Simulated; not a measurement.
# PH (SMILES [PH]) at 6 levels

Wanted: a comparison of 6 runs (U-wB97M-V/3-21G, UB2PLYP/cc-pVDZ, UBHLYP/cc-pVDZ, USVWN5/cc-pVDZ, UCCSDT/3-21G, UCCSD(T)/3-21G) of PH. 

The results are computed with an electronic-structure code.

57 further runs of the same task are left out: 57 set aside as unsound or not needed.

**What is known from experiment.**

The values here are for the free PH radical in the gas phase and its deuterated form PD, all taken from reference works. For the X ³Σ⁻ ground state, an equilibrium P–H bond length of 1.422 Å is tabulated [2]. Rotational analysis of the emission bands of ³¹P²H gives r₀ = 1.429 Å in the same state and 1.461 Å in the excited A ³Π state [3], so the bond lengthens by 0.032 Å on excitation. The r₀ values are effective lengths for the lowest vibrational level and include zero-point motion, which makes them longer than the equilibrium length by roughly 0.01 Å.

The rotational constants B₀, from the electronic emission spectrum, are 8.412 cm⁻¹ (X ³Σ⁻) and 8.025 cm⁻¹ (A ³Π) for ³¹P¹H, and 4.363 and 4.175 cm⁻¹ for the same two states of ³¹P²H [3]. Deuteration nearly halves B₀ because it almost doubles the reduced mass, while the drop from X to A in both isotopologues reflects the longer bond of the excited state. These constants also refer to the lowest vibrational level, and so lie slightly below the equilibrium constants.

The harmonic frequency ωₑ of the ground state is tabulated as 2380 cm⁻¹ [2], but this is an old value, and later measurements give about 2365 cm⁻¹. The electron affinity of the neutral radical is 1.03 eV [1].

Sources

[1] a printed reference work, on molecular dipole moments, polarizabilities and electron affinities
[2] a printed reference work, on ab initio calculations of small molecule properties
[3] a printed reference work, on spectroscopic constants of diatomic molecules

This is context; the session makes no direct comparison.

**1. The molecule**

PH: 2 atoms, total charge 0, spin state triplet. As SMILES, `[PH]`. The H2–P1 distance was set to 2.099 Å, away from the relaxed value.

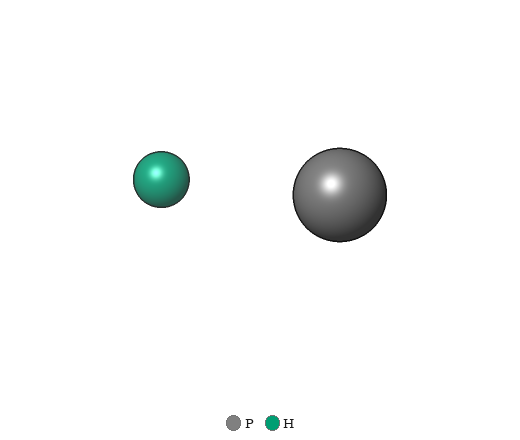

Viewed from a chosen angle; phosphorus grey, hydrogen teal.

**2. A single-point energy at U-wB97M-V/3-21G (run 1)**

run.yaml reads:

```yaml
crystal:
  periodic: [false, false, false]
  atoms:
    - {symbol: P, position_ang: [0.000000, 0.000000, -0.699530]}
    - {symbol: H, position_ang: [0.000000, 0.000000, 1.399070]}
basis:
  gaussian:
    orbitals: 3-21G.json
magnetization:
  spin_polarized: true
  initial_magnetization: 2
hamiltonian:
  xc: {name: wB97M-V}
accuracy: high
```

The basis set 3-21G is read from a file made from the Basis Set Exchange's data (not shown).

Run with:

```bash
$ dft run run.yaml --threads 1 --pin off --max-ram 2610MiB --events-out events.jsonl --progress --plain --runs-dir runs
```

Log:

```text
Warning: RAYON_NUM_THREADS=1 ignored (pool sized by the plan → 1); use --threads N
Functional definition: wB97M-V
  name "wB97M-V"
  parameter omega = 0.3/bohr
  parameter cx = 0.15
  parameter cx01 = 1.007
  parameter cx10 = 0.259
  parameter css00 = 0.443
  parameter css04 = -1.437
  parameter css10 = -4.535
  parameter css20 = -3.390
  parameter css43 = 4.278
  parameter cos00 = 1.000
  parameter cos10 = 1.358
  parameter cos20 = 2.924
  parameter cos21 = -8.812
  parameter cos60 = -1.390
  parameter cos61 = 9.142
  parameter b = 6.0
  parameter c = 0.01
  gx(w, u) = 1 - cx + cx01*u + cx10*w
  gss(w, u) = css00 + css04*u^4 + css10*w + css20*w^2 + css43*w^4*u^3
  gos(w, u) = cos00 + cos10*w + (cos20 + cos21*u)*w^2 + (cos60 + cos61*u)*w^6
  exchange = spin_sum(e_x_unif_sr(omega)*gx(b97_w, b97_u_x)) + cx*exact_x_sr(omega) + exact_x_lr(omega)
  correlation = spin_sum(e_c_pw_mod_same_spin*gss(b97_w, b97_u_same))
      + integral(e_c_pw_mod_opposite_spin*gos(b97_w_opposite, b97_u_opposite)) + vv10(b, c)
273 factors; integrals over basis functions are off by at most 2.8e-9 eV
109 factors; integrals over basis functions are off by at most 1.9e-9 eV
mean field evaluation 1: about -9253.1728 eV, gradient 1.7e0 eV
mean field evaluation 2: about -9253.2152 eV, gradient 6.9e-1 eV
mean field evaluation 4: about -9253.2446 eV, gradient 4.2e-1 eV
mean field evaluation 8: about -9253.2697 eV, gradient 1.8e-2 eV
mean field evaluation 16: about -9253.2697 eV, gradient 2.5e-5 eV
mean field -9253.26967748 eV, -340.0513885558 hartree, gradient 9.8e-8 eV, S^2 2.090047; 0 other end points of the search recorded, 0 dependent functions left out
reference -9253.26967959 eV, -340.0513886335 hartree; 9, 7 occupied and 6, 8 virtual orbitals, 273 factors
Total energy: -9253.26967959 eV, -340.0513886335 hartree
```

Run time: 7.8 s. Hardware: 1 thread of Arm Neoverse V1, shared host; peak memory 0.26 GiB.

**3. The energy at UB2PLYP/cc-pVDZ (run 2)**

job.yaml reads:

```yaml
crystal:
  periodic: [false, false, false]
  atoms:
    - {symbol: P, position_ang: [0.000000, 0.000000, -0.699530]}
    - {symbol: H, position_ang: [0.000000, 0.000000, 1.399070]}
basis:
  gaussian: {orbitals: cc-pVDZ}
correlation: {frozen_orbitals: {H: 0, P: 5}}
accuracy: high
magnetization: {spin_polarized: true, initial_magnetization: 2}
hamiltonian: {xc: {name: B2PLYP}}
```

Run with:

```bash
$ dft run job.yaml --threads 1 --pin off --max-ram 2610MiB --events-out events.jsonl --progress --plain --runs-dir runs
```

Log (excerpt; [...] marks lines left out):

```text
Warning: RAYON_NUM_THREADS=1 ignored (pool sized by the plan → 1); use --threads N
Functional definition: B2PLYP
  name "B2PLYP"
[...]
403 factors; integrals over basis functions are off by at most 3.6e-9 eV
[...]
mean field -9296.81829970 eV, -341.6517709042 hartree, gradient 6.9e-8 eV, S^2 2.208654; 0 other end points of the search recorded, 0 dependent functions left out
5 core orbitals not correlated: weight in the atoms' cores, before any rotation towards them, 1.000 or more for the frozen orbitals, at most 0.000 for the correlated occupied ones
reference -9296.81831648 eV, -341.6517715209 hartree; 4, 2 occupied and 14, 16 virtual orbitals, 403 factors
second order -2.90647786 eV of doubles, -0.00000000 eV of singles
Total energy: -9297.60306550 eV, -341.6806105156 hartree
```

It took 1.3 s on 1 thread of Arm Neoverse V1, shared host; peak memory 0.094 GiB.

**4. A single-point energy at UBHLYP/cc-pVDZ (run 3)**

in.yaml reads:

```yaml
crystal:
  periodic: [false, false, false]
  atoms:
    - {symbol: P, position_ang: [0.000000, 0.000000, -0.699530]}
    - {symbol: H, position_ang: [0.000000, 0.000000, 1.399070]}
basis:
  gaussian:
    orbitals: cc-pVDZ
magnetization:
  spin_polarized: true
  initial_magnetization: 2
hamiltonian:
  xc: {name: BHLYP}
accuracy: high
```

Run with:

```bash
$ dft run in.yaml --threads 1 --pin off --max-ram 2610MiB --events-out events.jsonl --progress --plain --runs-dir runs
```

Log:

```text
Warning: RAYON_NUM_THREADS=1 ignored (pool sized by the plan → 1); use --threads N
Functional definition: BHLYP
  name "BHLYP"
  parameter a = 0.5
  exchange = (1 - a)*b88_x + a*exact_x
  correlation = lyp_c
403 factors; integrals over basis functions are off by at most 3.6e-9 eV
mean field evaluation 1: about -9301.0302 eV, gradient 2.9e0 eV
mean field evaluation 2: about -9301.1206 eV, gradient 1.3e0 eV
mean field evaluation 4: about -9301.1498 eV, gradient 3.6e-1 eV
mean field evaluation 8: about -9301.1899 eV, gradient 1.1e-1 eV
mean field evaluation 16: about -9301.1905 eV, gradient 9.8e-4 eV
mean field evaluation 32: about -9301.1905 eV, gradient 4.9e-8 eV
mean field -9301.19054687 eV, -341.8124480240 hartree, gradient 4.9e-8 eV, S^2 2.144003; 2 other end points of the search recorded, 0 dependent functions left out
reference -9301.19056468 eV, -341.8124486786 hartree; 9, 7 occupied and 14, 16 virtual orbitals, 403 factors
Total energy: -9301.19056468 eV, -341.8124486786 hartree
```

Run time: 1.3 s. Hardware: 1 thread of Arm Neoverse V1, shared host; peak memory 0.091 GiB.

Runs 4 to 5 aren't shown in full; the table further down has their settings and results.

**5. The energy at UCCSD(T)/3-21G (run 6)**

job.yaml reads:

```yaml
basis:
  gaussian: {orbitals: 3-21G.json}
crystal:
  periodic: [false, false, false]
  atoms:
    - symbol: P
      position_ang: [0.000000, 0.000000, -0.699530]
    - symbol: H
      position_ang: [0.000000, 0.000000, 1.399070]
correlation: {method: ccsd_t, frozen_orbitals: {H: 0, P: 5}}
magnetization: {spin_polarized: true, initial_magnetization: 2}
scf: {omitted_lower_state_checks: [cluster_reference, increment]}
accuracy: high
```

The basis set 3-21G is read from a file made from the Basis Set Exchange's data (not shown).

Run with:

```bash
$ dft run job.yaml --threads 1 --pin off --max-ram 2610MiB --events-out events.jsonl --progress --plain --runs-dir runs
```

Log:

```text
Warning: RAYON_NUM_THREADS=1 ignored (pool sized by the plan → 1); use --threads N
[... 13 lines left out ...]
5 core orbitals not correlated: weight in the atoms' cores, before any rotation towards them, 1.000 or more for the frozen orbitals, at most 0.000 for the correlated occupied ones
[... 33 lines left out ...]
Total energy: -9239.75315274 eV, -339.5546654336 hartree
Checks for a lower state left out: cluster_reference, increment
```

Run time: 0.32 s. Hardware: 1 thread of Arm Neoverse V1, shared host.

**6. Overview of the runs**

```
run            level  frozen core orbitals  energy (Eh)   ⟨S²⟩  wall time
  1  U-wB97M-V/3-21G                     –  -340.051389  2.090      7.8 s
  2  UB2PLYP/cc-pVDZ                     5  -341.680611  2.209      1.3 s
  3   UBHLYP/cc-pVDZ                     –  -341.812449  2.144      1.3 s
  4   USVWN5/cc-pVDZ                     –  -340.532644  2.030     0.58 s
  5     UCCSDT/3-21G                     5  -339.555015  2.559     0.78 s
  6   UCCSD(T)/3-21G                     5  -339.554665  2.559     0.32 s
```

**7. What came out**

| quantity | value |
| --- | --- |
| run 6: total energy | -339.55467 Eh |
| run 6: correlation energy (5 core orbitals frozen) | -44.0 mEh |
| run 6: (T) correction | -0.71 mEh |
| run 6: ⟨S²⟩ of the reference determinant | 2.559 |
| run 6: T1 diagnostic | 0.084 |

What this shows: Totals of different functionals can't be ranked against each other. Spin contamination of the reference: run 5 ⟨S²⟩ = 2.56, run 6 ⟨S²⟩ = 2.56, run 2 ⟨S²⟩ = 2.21, run 3 ⟨S²⟩ = 2.14. All runs together took 12 s, the longest 7.8 s.
